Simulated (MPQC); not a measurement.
# PH (SMILES [PH]) at ROPBE/3-21++G(d) (Cartesian functions)

Aim: the energy change on altering one bond length of PH at ROPBE/3-21++G* (Cartesian functions), from 2 runs. 

Program for the calculation: MPQC 2.3.1.

2 further runs of the same task are left out: 2 that didn't finish.

**What is known from experiment.**

The values here are for the free PH radical in the gas phase and its deuterated form PD, all taken from reference works. For the X ³Σ⁻ ground state, an equilibrium P–H bond length of 1.422 Å is tabulated [2]. Rotational analysis of the emission bands of ³¹P²H gives r₀ = 1.429 Å in the same state and 1.461 Å in the excited A ³Π state [3], so the bond lengthens by 0.032 Å on excitation. The r₀ values are effective lengths for the lowest vibrational level and include zero-point motion, which makes them longer than the equilibrium length by roughly 0.01 Å.

The rotational constants B₀, from the electronic emission spectrum, are 8.412 cm⁻¹ (X ³Σ⁻) and 8.025 cm⁻¹ (A ³Π) for ³¹P¹H, and 4.363 and 4.175 cm⁻¹ for the same two states of ³¹P²H [3]. Deuteration nearly halves B₀ because it almost doubles the reduced mass, while the drop from X to A in both isotopologues reflects the longer bond of the excited state. These constants also refer to the lowest vibrational level, and so lie slightly below the equilibrium constants.

The harmonic frequency ωₑ of the ground state is tabulated as 2380 cm⁻¹ [2], but this is an old value, and later measurements give about 2365 cm⁻¹. The electron affinity of the neutral radical is 1.03 eV [1].

Sources

[1] a printed reference work, on molecular dipole moments, polarizabilities and electron affinities
[2] a printed reference work, on ab initio calculations of small molecule properties
[3] a printed reference work, on spectroscopic constants of diatomic molecules

The runs below aren't set against these values.

## Step 1: The structure to begin with

PH has 2 atoms, charge 0, and is taken as a triplet. As SMILES, `[PH]`. The coordinates come from a GFN2-xTB relaxation.

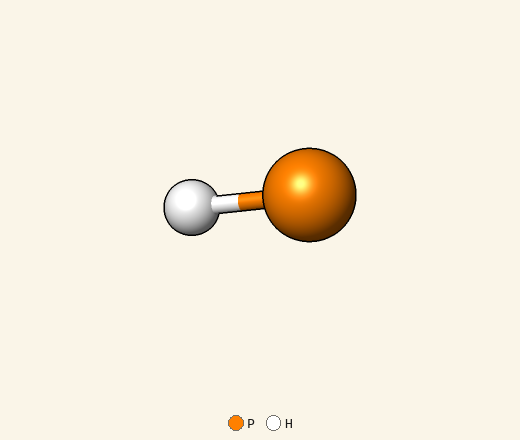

Viewed from a chosen angle; phosphorus orange, hydrogen white.

## Step 2: Energy and forces at ROPBE/3-21++G(d) (Cartesian functions)

Input file input.in:

```
% job: HP
memory: 1000000000
method: RKS (xc = PBE grid = xfine)
symmetry: auto
checkpoint: no
molecule: (angstrom)
  P  0.000000 0.000000 0.000000
  H  0.000000 0.000000 1.399070
optimize: no
multiplicity: 3
gradient: yes
basis: 3-21++G*
```

Started as:

```bash
mpqc input.in > input.out
```

What it wrote:

```text
MPQC: Massively Parallel Quantum Chemistry
[...]
      HSOSSCF::init: total charge = 0
[...]
      iter     1 energy = -337.2164690478 delta = 7.63487e-01
[...]
  Integrated electron density error = -0.000007597102
  iter     1 energy = -339.8289559839 delta = 2.68754e-01
  Integrated electron density error = -0.000006424184
  iter     2 energy = -340.0390689749 delta = 6.58376e-02
[...]
  Integrated electron density error = 0.000000000443
  iter    15 energy = -340.0512207948 delta = 7.10044e-08
  Integrated electron density error = 0.000000000443
  iter    16 energy = -340.0512207948 delta = 2.79401e-08
  Integrated electron density error = 0.000000000443
  iter    17 energy = -340.0512207948 delta = 1.34874e-08
[...]
  LUMO is     6  A1 =  -0.010801
  total scf energy = -340.0512207948
[...]
  Integrated electron density error = -0.000000002004
  Total Gradient:
[...]
Value of the MolecularEnergy: -340.0512207948
  Gradient of the MolecularEnergy:
      1    0.0000000047
      2    0.0000000047
      3    0.0194523873
      4   -0.0000000047
      5   -0.0000000047
      6   -0.0194523873
  Restricted Open Shell Kohn-Sham (HSOSKS) Parameters:
    Function Parameters:
      value_accuracy    = 6.365014e-09 (1.000000e-08) (computed)
      gradient_accuracy = 6.365014e-07 (1.000000e-06) (computed)
      hessian_accuracy  = 0.000000e+00 (1.000000e-04)
[...]
        symmetry = c2v
[...]
        nbasis = 26
[...]
```

Run time: 6 s. Hardware: 1 thread of Intel Xeon Platinum 8488C (Sapphire Rapids), shared host.

## Step 3: The distorted shape at the same level

Input file run.in:

```
% HP RKS
multiplicity: 3
optimize: no
basis: 3-21++G*
gradient: yes
molecule:
  P      0.000000     0.000000    -0.139930
  H      0.000000     0.000000     1.399070
memory: 1000000000
symmetry: auto
checkpoint: no
method: RKS (xc = PBE grid = xfine)
```

Started as:

```bash
mpqc -o run.out run.in
```

What it wrote:

```text
MPQC: Massively Parallel Quantum Chemistry
[...]
      HSOSSCF::init: total charge = 0
[...]
      iter     1 energy = -337.1848281904 delta = 7.67613e-01
[...]
  Integrated electron density error = -0.000052569894
  iter     1 energy = -339.8245625611 delta = 2.68609e-01
  Integrated electron density error = -0.000002126960
  iter     2 energy = -340.0377069394 delta = 6.53275e-02
[...]
  Integrated electron density error = -0.000000001219
  iter    16 energy = -340.0494775876 delta = 1.00024e-07
  Integrated electron density error = -0.000000001217
  iter    17 energy = -340.0494775876 delta = 3.23695e-08
  Integrated electron density error = -0.000000001217
  iter    18 energy = -340.0494775876 delta = 1.35236e-08
[...]
  LUMO is     6  A1 =  -0.026894
  total scf energy = -340.0494775876
[...]
  Integrated electron density error = -0.000000003756
  Total Gradient:
[...]
Value of the MolecularEnergy: -340.0494775876
  Gradient of the MolecularEnergy:
      1    0.0000000022
      2    0.0000000022
      3   -0.0271109793
      4   -0.0000000022
      5   -0.0000000022
      6    0.0271109793
  Restricted Open Shell Kohn-Sham (HSOSKS) Parameters:
    Function Parameters:
      value_accuracy    = 5.049110e-09 (1.000000e-08) (computed)
      gradient_accuracy = 5.049110e-07 (1.000000e-06) (computed)
      hessian_accuracy  = 0.000000e+00 (1.000000e-04)
[...]
        symmetry = c2v
[...]
        nbasis = 26
[...]
```

Run time: 6.3 s. Hardware: 1 thread of Intel Xeon Platinum 8488C (Sapphire Rapids), shared host.

## Step 4: What came out

At ROPBE/3-21++G* (Cartesian functions):

| quantity | value |
| --- | --- |
| first shape: total energy | -340.05122 Eh |
| first shape: largest force on an atom | 1.000 eV/Å |
| distorted shape: total energy | -340.04948 Eh |
| distorted shape: largest force on an atom | 1.394 eV/Å |
| energy change with the P1–H2 bond stretched from 1.399 to 1.539 Å | 0.047 eV |

**Reading.** With the P1–H2 bond stretched from 1.399 to 1.539 Å the energy rises by 0.05 eV (1.1 kcal/mol). The first shape isn't relaxed at this level, so the change isn't measured from a minimum. The largest force (first shape) is 1.00 eV/Å: the shape isn't a stationary point for this species at this level.
